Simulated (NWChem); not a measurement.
# NaLi (lithium sodium) at PBE/def2-QZVPD

Aim: the vertical ionisation energy of NaLi (lithium sodium) at PBE/def2-QZVPD, from 2 runs. 

The calculation is run with NWChem 7.3.0.

3 further runs of the same task are left out: 1 that didn't finish, 2 set aside as unsound or not needed.

**Experimental background.**

LiNa, the free gas-phase molecule: measured properties

Q: How long is the bond?
A: A compiled Li–Na distance is 2.885 Å [7]. Another reference work gives rₑ = 2.81 Å for the X ¹Σ⁺ ground state [6], an old value that is too short beside the usual 2.89 Å. Its rotational constant, Bₑ = 0.396 cm⁻¹ [6], corresponds to the same short bond and is likewise doubtful; the usual value is near 0.376 cm⁻¹.

Q: What is the vibrational frequency?
A: The compiled spectroscopic ωₑ of the ground state is 257.0 cm⁻¹ [6]. This is already a harmonic constant, so it can be set beside a calculated harmonic frequency without an anharmonic correction.

Q: How strongly is the molecule bound?
A: Compiled energies for dissociation are 0.91 eV [2][3] and 86.6 ± 6.3 kJ/mol [4], which agree within the stated uncertainty. The 0.91 eV figure is an older one, slightly above the modern zero-kelvin value. Zero-point energy puts a zero-kelvin dissociation energy about 0.016 eV below the calculated well depth; at room temperature, to which the value in [2] refers, thermal terms of about 0.03 eV act the other way.

Q: What energy is needed to ionise it?
A: The compiled first ionisation energy is 5.05 ± 0.04 eV [1].

Q: What are its electric properties?
A: The compiled dipole moment is 0.463 D [5]. The average ground-state polarizability is 40 × 10⁻²⁴ cm³ [8], an old value better suited to a general check than to a fine test.

Sources

[1] a printed reference work, on gas-phase ionization energies and ion heats of formation
[2] a printed reference work, on covalent bonding in s-state diatomic molecules
[3] a printed reference work, on covalent bonding in simple diatomic molecules
[4] a printed reference work, on dissociation energies of small intermetallic molecules
[5] a printed reference work, on electric dipole moments of small molecules
[6] a printed reference work, on spectroscopic constants of diatomic molecules
[7] a printed reference work, on bond lengths in diatomic and molecular halides and metals
[8] a printed reference work, on average electric dipole polarizabilities of molecules

The runs below aren't set against these values.

## Step 1: The structure to begin with

NaLi: 2 atoms, total charge 0, spin state singlet. SMILES: `[Li][Na]`. Geometry: the measured bond length.

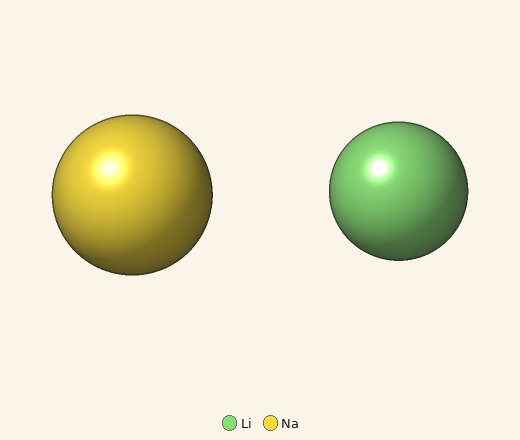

The structure, seen from a chosen angle (lithium green, sodium yellow).

## Step 2: The energy at PBE/def2-QZVPD

m1.nw reads:

```
start m1
memory 2200 mb
charge 0

geometry units angstroms noautosym nocenter noautoz
   Li     0.000000     0.000000     0.000000
   Na     0.000000     0.000000     2.810000
end

basis spherical bse
   * library def2-QZVPD
end

dft
   xc xpbe96 cpbe96
   grid fine
   convergence energy 1e-08
   maxiter 100
   mulliken
   noprint "final vectors analysis"
end

task dft energy
```

On the command line:

```console
$ nwchem m1.nw > m1.out
```

Log:

```text
[...]
          Wavefunction type:  closed shell.
          No. of atoms     :     2
          No. of electrons :    14
[...]
          Charge           :     0
          Spin multiplicity:     1
[...]
          AO basis - number of functions:    81
[...]
              XC Information
              --------------
          PerdewBurkeErnzerhof Exchange Functional  1.000
            Perdew 1991 LDA Correlation Functional  1.000 local
           PerdewBurkeErnz. Correlation Functional  1.000 non-local
[...]
 d= 0,ls=0.0,diis     1   -169.6509942470 -1.76D+02  5.03D-03  5.50D-01     1.6
[...]
 d= 0,ls=0.0,diis     8   -169.6593611575 -8.04D-10  1.55D-07  2.97D-11     9.0
         Total DFT energy =     -169.659361157520
      One electron energy =     -250.061453525868
           Coulomb energy =       90.290114867258
    Exchange-Corr. energy =      -16.102559586807
 Nuclear repulsion energy =        6.214537087897
[...]
      Total Density - Mulliken Population Analysis
     ---------------------------------------------
    Atom       Charge   Shell Charges
 -----------   ------   -------------------------------------------------------
    1 Li   3     3.04   1.77 -0.07  0.27  0.26  0.61  0.14  0.00  0.02  0.04 -0.00  0.00 -0.00 -0.00
    2 Na  11    10.96   1.90 -0.03  0.13  0.59  0.99  0.39  0.52  0.28  0.14  5.72  0.24  0.06  0.02  0.01  0.00  0.00  0.00  0.00
[...]
```

Run time: 9.6 s. Hardware: 1 thread of Intel Xeon Platinum 8259CL at 2.50GHz (Skylake/Cascade Lake), shared host; peak memory 0.11 GiB.

## Step 3: The doublet cation, same level

lina.nw reads:

```
START lina
memory 2200 mb
charge 1
GEOMETRY noautosym nocenter noautoz
  Li       0.000000       0.000000       0.000000
  Na       0.000000       0.000000       2.810000
END
BASIS "ao basis" spherical bse
  * library def2-QZVPD
END
DFT
  xc xpbe96 cpbe96
  mult 2
  grid fine
  convergence energy 1e-08
  iterations 100
  mulliken
  print low
END
TASK dft
```

On the command line:

```console
$ nwchem lina.nw > lina.out
```

Log:

```text
[...]
 d= 0,ls=0.0,diis     1   -169.3190966719 -1.76D+02  1.44D-02  7.06D-01     1.9
[...]
 d= 0,ls=0.0,diis     7   -169.4668006036 -1.17D-09  7.24D-07  3.58D-11     9.6
[...]
         Total DFT energy =     -169.466800603627
      One electron energy =     -247.083524346995
           Coulomb energy =       87.385368801563
    Exchange-Corr. energy =      -15.983182146091
 Nuclear repulsion energy =        6.214537087897
[...]
      Total Density - Mulliken Population Analysis
     ---------------------------------------------
    Atom       Charge   Shell Charges
 -----------   ------   -------------------------------------------------------
    1 Li   3     2.44   1.77 -0.07  0.28  0.21  0.11  0.03  0.00  0.06  0.05 -0.00  0.00 -0.00 -0.00
    2 Na  11    10.56   1.90 -0.03  0.13  0.59  0.99  0.40  0.38  0.05  0.01  5.73  0.23  0.10  0.06 -0.01  0.00  0.00  0.02  0.00
[...]
      <S2> =      0.7500 (Exact =     0.7500)
[...]
```

Wall time 10 s (1 thread of Intel Xeon Platinum 8259CL at 2.50GHz (Skylake/Cascade Lake), shared host); peak memory 0.11 GiB.

## Step 4: Summary of results

At PBE/def2-QZVPD:

| quantity | value |
| --- | --- |
| singlet NaLi: total energy | -169.65936 Eh |
| singlet NaLi: dipole moment | 0.18 D |
| doublet cation: total energy | -169.46680 Eh |
| doublet cation: ⟨S²⟩ | 0.750 |
| vertical ionisation energy (to the doublet cation) | 5.240 eV |

The vertical ionisation energy comes to 5.24 eV (506 kJ/mol).
